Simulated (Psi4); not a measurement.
# MP2/aug-cc-pVDZ run of GeH3F (fluorogermane)

What is the vertical singlet–triplet gap of GeH3F (fluorogermane) at MP2/aug-cc-pVDZ? The job is set up through a QCSchema input.

Program for the calculation: Psi4 1.11.

2 further runs of the same task are left out: 2 set aside as unsound or not needed.

**What is known from experiment.**

Vibrational spectroscopy of the gas gives all six fundamentals of this C₃ᵥ molecule, here as compiled values. The Ge–H stretches lie at 2120.6 cm⁻¹ (ν₁, a₁) and 2131.8 cm⁻¹ (ν₄, e) [1]. The GeH₃ deformations follow at 859.0 cm⁻¹ (ν₂, a₁) and 874.2 cm⁻¹ (ν₅, e), the Ge–F stretch at 689.1 cm⁻¹ (ν₃, a₁) and the GeH₃ rock at 642.5 cm⁻¹ (ν₆, e) [1]. These are observed fundamentals, so they include anharmonicity. It matters most for the Ge–H stretches, where harmonic wavenumbers lie higher by very roughly 70 cm⁻¹.

Microwave and infrared spectroscopy together give a Ge–F bond length of 1.732 Å in the gas, also a compiled value [2]. Zero-point motion generally makes a bond length derived from rotational constants slightly longer than the equilibrium one, here by perhaps a few thousandths of an ångström.

Photoelectron spectroscopy of the gas gives a compiled vertical ionisation energy of 12.3 eV for the 2e orbital [3]. The label counts valence orbitals only, since an all-electron numbering would also include e orbitals of the germanium core. The matching calculated quantity is the energy difference between cation and neutral molecule, both at the neutral geometry; an adiabatic value would also include the relaxation of the cation.

Sources

[1] a printed reference work, on vibrational frequencies of small polyatomic molecules
[2] a printed reference work, on gas-phase molecular structures, bond lengths and angles
[3] a printed reference work, on photoelectron ionization energies of small inorganic molecules

This is context; the session makes no direct comparison.

### Step 1. The system as given

GeH3F: 5 atoms, total charge 0, spin state singlet. As SMILES, `[F][GeH3]`. Geometry: relaxed at PBE0-D4/def2-TZVP.

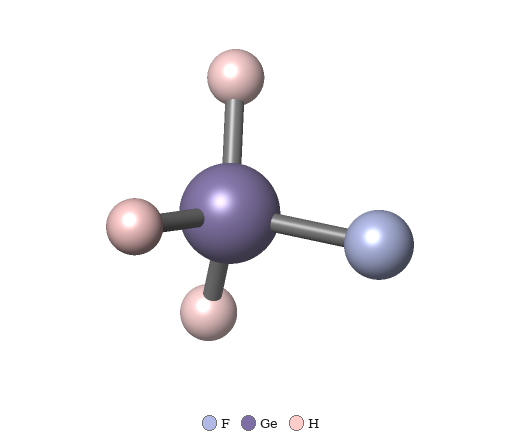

The structure, seen from a chosen angle (fluorine light blue, germanium purple, hydrogen pink).

### Step 2. The energy at MP2/aug-cc-pVDZ

input.json

```json
{
 "schema_name": "qcschema_input",
 "schema_version": 1,
 "molecule": {
  "schema_name": "qcschema_molecule",
  "schema_version": 2,
  "symbols": ["F", "Ge", "H", "H", "H"],
  "geometry": [-1.97759839, 0.8962971, 2.1962397, 0.12887932, -0.07861261, -0.13757206, 2.51522547, -0.96753978, 1.24457363, -1.18637006, -2.22609737, -1.57074035, 0.61434996, 2.23667984, -1.8105466],
  "molecular_charge": 0,
  "molecular_multiplicity": 1,
  "fix_symmetry": "c1"
 },
 "driver": "energy",
 "model": {
  "method": "mp2",
  "basis": "aug-cc-pVDZ"
 },
 "keywords": {
  "puream": true,
  "e_convergence": 1e-09,
  "d_convergence": 1e-08,
  "scf_type": "pk",
  "num_frozen_docc": 10,
  "mp2_type": "conv"
 }
}
```

Started as:

```sh
$ psi4 --qcschema input.json -n 1 --memory 1600MB
```

stdout:

```text
[...]
  Running in c1 symmetry.
[...]
  Nuclear repulsion =  126.699030089755894
[...]
  Multiplicity = 1
[...]
  Nalpha       = 22
  Nbeta        = 22
[...]
    Number of basis functions: 86
[...]
   @RHF iter   1: -2175.96580233142595   -3.86406e+00   1.33136e-02 ADIIS/DIIS
[...]
   @RHF iter  10: -2176.55824741006654   -4.36557e-11   7.09365e-09 DIIS
[...]
    Orbital Energies [Eh]
    ---------------------
    Doubly Occupied:
       1A   -405.327127     2A    -52.227030     3A    -46.316416
       4A    -46.315865     5A    -46.315864     6A    -26.268042
       7A     -7.247729     8A     -5.224312     9A     -5.221956
      10A     -5.221956    11A     -1.704762    12A     -1.690849
      13A     -1.690848    14A     -1.686006    15A     -1.686005
      16A     -1.531062    17A     -0.765679    18A     -0.627982
      19A     -0.627981    20A     -0.607001    21A     -0.486226
      22A     -0.486193
[...]
  @RHF Final Energy: -2176.55824741006654
   => Energetics <=
    Nuclear Repulsion Energy =            126.6990300897558939
    One-Electron Energy =               -3287.9607750664536070
    Two-Electron Energy =                 984.7034975666311993
    Total Energy =                      -2176.5582474100665422
[...]
 Multipole Moments:
 ------------------------------------------------------------------------------------
     Multipole            Electronic (a.u.)      Nuclear  (a.u.)        Total (a.u.)
 ------------------------------------------------------------------------------------
 L = 1.  Multiply by 2.5417464519 to convert [e a0] to [Debye]
 Dipole X            :          0.3794613            0.2320869            0.6115482
 Dipole Y            :         -0.1750277           -0.1077987           -0.2828264
 Dipole Z            :         -0.4208583           -0.2568343           -0.6776926
 Magnitude           :                                                    0.9556408
[...]
	SCS-MP2 Total Energy (a.u.)        : -2176.89575745679031
	SOS-MP2 Total Energy (a.u.)        : -2176.86836672985282
	SCSN-MP2 Total Energy (a.u.)       : -2176.70287044829911
[...]
	SOS-PI-MP2 Total Energy (a.u.)     : -2176.92005328315054
[...]
	MP2 Total Energy (a.u.)            : -2176.89885235736892
[...]
```

The result, in JSON:

```text
{
 "driver": "energy",
 "model": {
  "method": "mp2",
  "basis": "aug-cc-pVDZ"
 },
 "success": true,
 "return_result": -2176.898852357369,
 "properties": {
  "calcinfo_nbasis": 86,
  "calcinfo_nmo": 86,
  "calcinfo_nalpha": 22,
  "calcinfo_nbeta": 22,
  "calcinfo_natom": 5,
  "nuclear_repulsion_energy": 126.6990300897559,
  "return_energy": -2176.898852357369,
  "scf_one_electron_energy": -3287.9607750664536,
  "scf_two_electron_energy": 984.7034975666312,
  "scf_dipole_moment": [0.6115481924614405, -0.282826423228762, -0.6776926146287707],
  "scf_total_energy": -2176.5582474100665,
  "scf_iterations": 10,
  "mp2_same_spin_correlation_energy": -0.0821721808137363,
  "mp2_opposite_spin_correlation_energy": -0.25843276648858354,
  "mp2_singles_energy": 0.0,
  "mp2_doubles_energy": -0.3406049473023199,
  "mp2_correlation_energy": -0.34060494730238133,
  "mp2_total_energy": -2176.898852357369
 }
}
```

Run time: 16 s. Hardware: 1 thread of AMD EPYC 7R43 (Zen 3), shared host; peak memory 0.49 GiB.

### Step 3. The triplet at the same level

job.json

```json
{
 "schema_name": "qcschema_input",
 "schema_version": 1,
 "molecule": {
  "schema_name": "qcschema_molecule",
  "schema_version": 2,
  "symbols": ["F", "Ge", "H", "H", "H"],
  "geometry": [-1.97759839, 0.8962971, 2.1962397, 0.12887932, -0.07861261, -0.13757206, 2.51522547, -0.96753978, 1.24457363, -1.18637006, -2.22609737, -1.57074035, 0.61434996, 2.23667984, -1.8105466],
  "molecular_charge": 0,
  "molecular_multiplicity": 3,
  "fix_symmetry": "c1"
 },
 "driver": "energy",
 "model": {
  "method": "mp2",
  "basis": "aug-cc-pVDZ"
 },
 "keywords": {
  "reference": "uhf",
  "puream": true,
  "e_convergence": 1e-09,
  "d_convergence": 1e-08,
  "scf_type": "pk",
  "num_frozen_docc": 10,
  "mp2_type": "conv",
  "maxiter": 100
 }
}
```

Started as:

```sh
$ psi4 --qcschema job.json -n 1 --memory 1600MB
```

stdout:

```text
[...]
  Running in c1 symmetry.
[...]
  Nuclear repulsion =  126.699030089755894
[...]
  Multiplicity = 3
[...]
  Nalpha       = 23
  Nbeta        = 21
[...]
    Number of basis functions: 86
[...]
   @UHF iter   1: -2175.60026582369483   -3.49852e+00   1.35365e-02 ADIIS/DIIS
[...]
   @UHF iter  37: -2176.26570266720864    8.64020e-12   8.70344e-09 DIIS
[...]
   @S^2 Observed:                2.052615186E+00
[...]
    Orbital Energies [Eh]
    ---------------------
    Alpha Occupied:
       1A   -405.367199     2A    -52.266760     3A    -46.357743
       4A    -46.356024     5A    -46.354942     6A    -26.287343
       7A     -7.289080     8A     -5.271183     9A     -5.262657
      10A     -5.260514    11A     -1.747023    12A     -1.736673
      13A     -1.731273    14A     -1.730703    15A     -1.723332
      16A     -1.558157    17A     -0.845943    18A     -0.683448
      19A     -0.669587    20A     -0.642844    21A     -0.612546
      22A     -0.523535    23A     -0.170610
    Alpha Virtual:
      24A      0.027344    25A      0.048344    26A      0.049067
[...]
  @UHF Final Energy: -2176.26570266720864
   => Energetics <=
    Nuclear Repulsion Energy =            126.6990300897558939
    One-Electron Energy =               -3286.1809256598071443
    Two-Electron Energy =                 983.2161929028428631
    Total Energy =                      -2176.2657026672081884
  UHF NO Occupations:
  HONO-2 :   21  A 1.9763099
  HONO-1 :   22  A 1.0000000
[...]
 Multipole Moments:
 ------------------------------------------------------------------------------------
     Multipole            Electronic (a.u.)      Nuclear  (a.u.)        Total (a.u.)
 ------------------------------------------------------------------------------------
 L = 1.  Multiply by 2.5417464519 to convert [e a0] to [Debye]
 Dipole X            :          0.1428082            0.2320869            0.3748951
 Dipole Y            :         -0.4605849           -0.1077987           -0.5683836
 Dipole Z            :          0.0178424           -0.2568343           -0.2389919
 Magnitude           :                                                    0.7216117
[...]
	SCS-MP2 Total Energy (a.u.)        : -2176.59913650071985
	SOS-MP2 Total Energy (a.u.)        : -2176.56904208690867
	SCSN-MP2 Total Energy (a.u.)       : -2176.42460117213113
[...]
	SOS-PI-MP2 Total Energy (a.u.)     : -2176.61959865685867
[...]
	MP2 Total Energy (a.u.)            : -2176.60876875839176
[...]
```

The result, in JSON:

```text
{
 "driver": "energy",
 "model": {
  "method": "mp2",
  "basis": "aug-cc-pVDZ"
 },
 "success": true,
 "return_result": -2176.6087687583918,
 "properties": {
  "calcinfo_nbasis": 86,
  "calcinfo_nmo": 86,
  "calcinfo_nalpha": 23,
  "calcinfo_nbeta": 21,
  "calcinfo_natom": 5,
  "nuclear_repulsion_energy": 126.6990300897559,
  "return_energy": -2176.6087687583918,
  "scf_one_electron_energy": -3286.180925659807,
  "scf_two_electron_energy": 983.2161929028429,
  "scf_dipole_moment": [0.374895083994368, -0.5683835891891753, -0.23899194700845672],
  "scf_total_energy": -2176.2657026672086,
  "scf_iterations": 37,
  "mp2_same_spin_correlation_energy": -0.09028324143331559,
  "mp2_opposite_spin_correlation_energy": -0.2527828497498622,
  "mp2_singles_energy": 0.0,
  "mp2_doubles_energy": -0.34306609118317777,
  "mp2_correlation_energy": -0.34306609118311826,
  "mp2_total_energy": -2176.6087687583918
 }
}
```

Wall time 19 s (1 thread of AMD EPYC 7R43 (Zen 3), shared host); peak memory 0.48 GiB.

### Step 4. What came out

Level: MP2/aug-cc-pVDZ, 10 core orbitals frozen.

| quantity | value |
| --- | --- |
| singlet: total energy | -2176.89885 Eh |
| singlet: HOMO energy (Hartree–Fock orbitals) | -13.23 eV |
| singlet: LUMO energy (Hartree–Fock orbitals) | 1.01 eV |
| singlet: HOMO–LUMO gap (Hartree–Fock orbitals) | 14.24 eV |
| singlet: correlation energy (10 core orbitals frozen) | -340.6 mEh |
| triplet: total energy | -2176.60877 Eh |
| triplet: HOMO energy (Hartree–Fock orbitals) (highest over α and β) | -4.64 eV |
| triplet: correlation energy (10 core orbitals frozen) | -343.1 mEh |
| triplet: ⟨S²⟩ of the reference determinant | 2.053 |
| vertical energy of the triplet above the singlet | 7.894 eV |

At this shape the triplet lies 7.89 eV (762 kJ/mol) above the singlet.
